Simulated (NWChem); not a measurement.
# One shape, several levels: C2F4 (tetrafluoroethylene)

We compute a comparison of 6 runs (HF/STO-3G, HF/3-21G, B2PLYP/6-31G*, wB97X/6-31G*, B3LYP/6-31G*, MP3/6-31G*) of C2F4 (tetrafluoroethylene). 

The calculation is run with NWChem 7.3.0.

2 further runs of the same task are left out: 2 set aside as unsound or not needed.

**What is known from experiment.**

Tetrafluoroethylene, C₂F₄: measured energies and geometry of the free molecule

These values for gaseous C₂F₄ come from reference works. Dissociative photoionization gives 0 K onsets of 13.717 ± 0.007 eV for CF₃⁺ + CF, 13.740 ± 0.01 eV for CF⁺ + CF₃ and 14.16 ± 0.04 eV for CF₂⁺ + CF₂ [1]. The first two channels differ only in which fragment carries the charge, so their separation of 0.023 eV is the difference between the ionization energies of CF and CF₃. The 0 K onset for CF⁺ + CF₂ + F is 17.39 ± 0.06 eV [1]. It lies 3.65 eV above that for CF⁺ + CF₃, which corresponds to the energy needed to remove F from CF₃. Loss of F from excited states, giving C₂F₃⁺, sets in at 15.88 ± 0.03 eV [1]; this onset is better taken as an upper limit to the ground-state reaction energy than as that energy itself.

The first ionization potential is 10.12 eV [2], close to the well-known adiabatic value. A vertical energy calculated at the neutral geometry lies higher, because the C=C bond lengthens on ionization.

The C–F bond length from gas electron diffraction is 1.319 Å [5]. The F–C–F angle is given as 112.4° [4] and as 114° [3]; the latter is an older, rounded value, and the former is preferred.

The compiled formation enthalpies are doubtful. They are −155.5 kcal/mol at 298.15 K and −154.68 kcal/mol at 0 K [7], and −650.6 kJ/mol [6], which is the 298.15 K value in other units and not independent support. All are old and not negative enough: the usual room-temperature value is now about −675 kJ/mol.

Sources

[1] a printed reference work, on dissociative photoionization thermochemistry of fluorinated ethenes
[2] a printed reference work, on ionization potentials of molecular species
[3] a printed reference work, on bond angles and electron pair repulsion in molecules
[4] a printed reference work, on molecular geometry and bond angles from electron pair domains
[5] a printed reference work, on gas-phase molecular structures of organic and organometallic molecules
[6] a printed reference work, on thermochemistry of gases and solids in plasma processing
[7] a printed reference work, on thermochemical properties of small carbon compounds

The runs below aren't set against these values.

## 1. Starting point

C2F4 has 6 atoms, charge 0, and is taken as a singlet. SMILES: `FC(F)=C(F)F`. Geometry: relaxed at PBE0-D4/def2-TZVP.

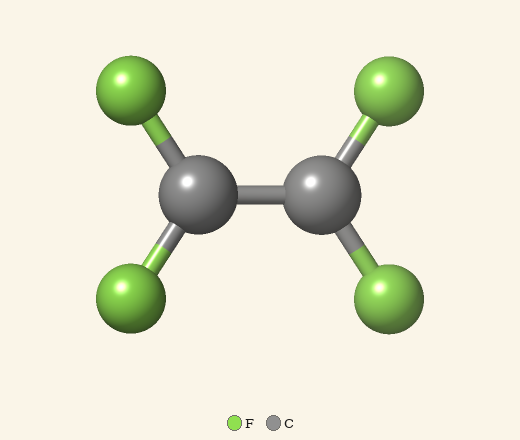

The structure, seen from a chosen angle (fluorine green, carbon grey).

## 2. Energy and gradient at HF/STO-3G (run 1)

run.py

```python
from ase import Atoms
from ase.calculators.nwchem import NWChem

system = Atoms(['F', 'C', 'F', 'C', 'F', 'F'], positions=[
    [1.169200, -1.134500, -0.708000],
    [0.202500, -0.640200, 0.025700],
    [-0.337500, -1.520600, 0.832300],
    [-0.188400, 0.618800, -0.041100],
    [0.351500, 1.499300, -0.847600],
    [-1.155200, 1.113100, 0.692600],
])

calc = NWChem(
    label='struct',
    theory='scf',
    memory='2200 mb',
    basis='STO-3G',
    basispar='spherical bse',
    scf={'nopen': '0', 'rhf': None, 'thresh': '1e-08', 'maxiter': '80'},
)
system.calc = calc

forces = system.get_forces()
print(f"energy = {system.get_potential_energy():.6f} eV")
print("forces (eV/A):")
for s, f in zip(system.symbols, forces):
    print(f"{s:2s} {f[0]:10.5f} {f[1]:10.5f} {f[2]:10.5f}")
print("dipole (e A):", system.get_dipole_moment().round(4))
```

Launch:

```sh
$ export ASE_NWCHEM_COMMAND="nwchem PREFIX.nwi > PREFIX.nwo"
$ python run.py
```

The log of the run:

```text
energy = -12704.922070 eV
forces (eV/A):
F     2.24015   -1.09791   -1.71626
C    -0.53710    1.72326   -0.08973
F    -1.27696   -1.99667    1.87819
C     0.53222   -1.72171    0.09369
F     1.27825    1.99775   -1.87984
F    -2.23660    1.09529    1.71395
dipole (e A): [ 0.0001 -0.     -0.    ]
```

The calculator wrote struct.nwi:

```
title "struct"

permanent_dir struct

scratch_dir struct

start struct

geometry units angstrom nocenter noautosym noautoz
  F  1.1692000000000000e+00 -1.1345000000000001e+00 -7.0799999999999996e-01
  C  2.0250000000000001e-01 -6.4019999999999999e-01 2.5700000000000001e-02
  F  -3.3750000000000002e-01 -1.5206000000000000e+00 8.3230000000000004e-01
  C  -1.8840000000000001e-01 6.1880000000000002e-01 -4.1099999999999998e-02
  F  3.5149999999999998e-01 1.4993000000000001e+00 -8.4760000000000002e-01
  F  -1.1552000000000000e+00 1.1131000000000000e+00 6.9259999999999999e-01
end

memory 2200 mb

basis spherical bse noprint
   * library STO-3G
end

scf
  nopen 0
  rhf
  thresh 1e-08
  maxiter 80
end

task scf gradient
```

struct.nwo:

```text
Northwest Computational Chemistry Package (NWChem) 7.3.0
             --------------------------------------------------------

           Job information
           ---------------

    nwchem branch   = 7.3.0
    use scalapack   = T
    input           = struct.nwi
    prefix          = struct.
    data base       = struct/struct.db
    status          = startup
    nproc           =        1

           Memory information
           ------------------

    heap     =     72089596 doubles =      550.0 Mbytes
    stack    =     72089601 doubles =      550.0 Mbytes
    global   =    144179200 doubles =     1100.0 Mbytes (distinct from heap & stack)
    total    =    288358397 doubles =     2200.0 Mbytes
    verify   = yes
    hardfail = no

[... 128 lines left out ...]
 Convergence threshold     :          1.000E-08
[... 13 lines left out ...]
       Final RHF  results
[... 3 lines left out ...]
      One-electron energy =  -1142.730097874093
[... 1 line left out ...]
 Nuclear repulsion energy =    245.555238475942
[... 38 lines left out ...]
                       ROHF Final Molecular Orbital Analysis
[... 202 lines left out ...]
                 ----------------------------------------
                 |  Time  |  1-e(secs)   |  2-e(secs)   |
                 ----------------------------------------
                 |  CPU   |       0.00   |       0.11   |
                 ----------------------------------------
                 |  WALL  |       0.00   |       0.11   |
                 ----------------------------------------

 Task  times  cpu:        1.0s     wall:        1.0s
 Total times  cpu:        1.0s     wall:        1.0s
```

Wall time 2 s (1 thread of Intel Xeon Platinum 8488C (Sapphire Rapids), shared host); peak memory 0.1 GiB.

## 3. Energy and forces at HF/3-21G (run 2)

run.nw

```
start run
memory stack 880 mb heap 220 mb global 1100 mb
geometry units angstroms noautosym nocenter noautoz
   F     1.169200   -1.134500   -0.708000
   C     0.202500   -0.640200    0.025700
   F    -0.337500   -1.520600    0.832300
   C    -0.188400    0.618800   -0.041100
   F     0.351500    1.499300   -0.847600
   F    -1.155200    1.113100    0.692600
end
basis spherical bse
   * library 3-21G
end
scf
   thresh 1e-08
   maxiter 80
end
task scf gradient
```

Launch:

```sh
$ nwchem run.nw > run.out
```

The log of the run:

```text
[...]
  functions       =    54
[...]
  wavefunction    = RHF
[...]
         Total SCF energy =   -470.852710113000
      One-electron energy =  -1142.580572845709
      Two-electron energy =    426.172624256766
 Nuclear repulsion energy =    245.555238475942
        Time for solution =      1.0s
[...]
                         RHF ENERGY GRADIENTS
    atom               coordinates                        gradient
                 x          y          z           x          y          z
   1 F       2.209468  -2.143894  -1.337926   -0.017107   0.007826   0.013294
   2 C       0.382670  -1.209803   0.048566    0.017903  -0.057543   0.003029
   3 F      -0.637783  -2.873517   1.572819    0.010057   0.014747  -0.014457
   4 C      -0.356024   1.169362  -0.077668   -0.017821   0.057512  -0.003091
   5 F       0.664239   2.833266  -1.601732   -0.010082  -0.014759   0.014487
   6 F      -2.183011   2.103454   1.308824    0.017051  -0.007783  -0.013261
[...]
```

It took 1.8 s on 1 thread of Intel Xeon Platinum 8488C (Sapphire Rapids), shared host; peak memory 0.1 GiB.

Runs 3 to 5 aren't shown in full; the table further down has their settings and results.

## 4. A single-point energy at MP3/6-31G(d) (spherical functions) (run 6)

mol.nw

```
start mol
memory stack 330 mb heap 110 mb global 1760 mb

geometry units au noautosym nocenter noautoz
  F   2.20946778 -2.14389429 -1.33792610
  C   0.38266954 -1.20980266  0.04856596
  F  -0.63778257 -2.87351755  1.57281905
  C  -0.35602440  1.16936253 -0.07766774
  F   0.66423873  2.83326638 -1.60173186
  F  -2.18301162  2.10345415  1.30882431
end

basis spherical bse
  * library 6-31G*
end

scf
  singlet
  rhf
  thresh 1e-08
  maxiter 80
  print low
end

tce
  scf
  mbpt3
  freeze core 6
  maxiter 60
end

task tce energy
```

Launch:

```sh
$ nwchem mol.nw > mol.out
```

The log of the run:

```text
[...]
  functions       =    84
[...]
  wavefunction    = RHF
[...]
         Total SCF energy =   -473.410397253598
      One-electron energy =  -1146.538525392484
      Two-electron energy =    427.572907315940
 Nuclear repulsion energy =    245.555220822947
        Time for solution =      7.5s
[...]
         Wavefunction type : Restricted Hartree-Fock
          No. of electrons :    48
[...]
         Spin multiplicity : singlet
[...]
```

Wall time 27 s (1 thread of Intel Xeon Platinum 8488C (Sapphire Rapids), shared host); peak memory 1.3 GiB.

## 5. The series

| run | level | task | iteration cap | energy (Eh) | dipole moment (D) | HOMO energy (eV) | LUMO energy (eV) | wall time |
| --- | --- | --- | --- | --- | --- | --- | --- | --- |
| 1 | HF/STO-3G | gradient | 80 | -466.897278 | 0.00 | -7.33 | 8.37 | 2 s |
| 2 | HF/3-21G | gradient | 80 | -470.852710 | 0.00 | -10.88 | 4.83 | 1.8 s |
| 3 | B2PLYP/6-31G* (spherical functions) | energy | 100 | -475.118020 | – | – | – | 17 s |
| 4 | wB97X/6-31G* (spherical functions) | gradient | 100 | -475.396260 | 0.00 | -9.46 | 3.66 | 53 s |
| 5 | B3LYP/6-31G* (Cartesian functions) | gradient | 100 | -475.498762 | 0.00 | -6.79 | 1.03 | 11 s |
| 6 | MP3/6-31G* (spherical functions) | energy | 80 | -474.326425 | – | – | – | 27 s |

## 6. Summary of results

| quantity | value |
| --- | --- |
| run 6: total energy | -474.32642 Eh |
| run 6: correlation energy (6 core orbitals frozen) | -916.0 mEh |

Over runs 1, 2, 4, 5 the HOMO–LUMO gap runs from 7.82 eV (B3LYP/6-31G*) to 15.72 eV (HF/3-21G). The two ends differ in method and basis. Totals of different functionals can't be ranked against each other. In run 1 the basis is minimal, so the values are rough. All runs together took 1.9 min, the longest 53 s.
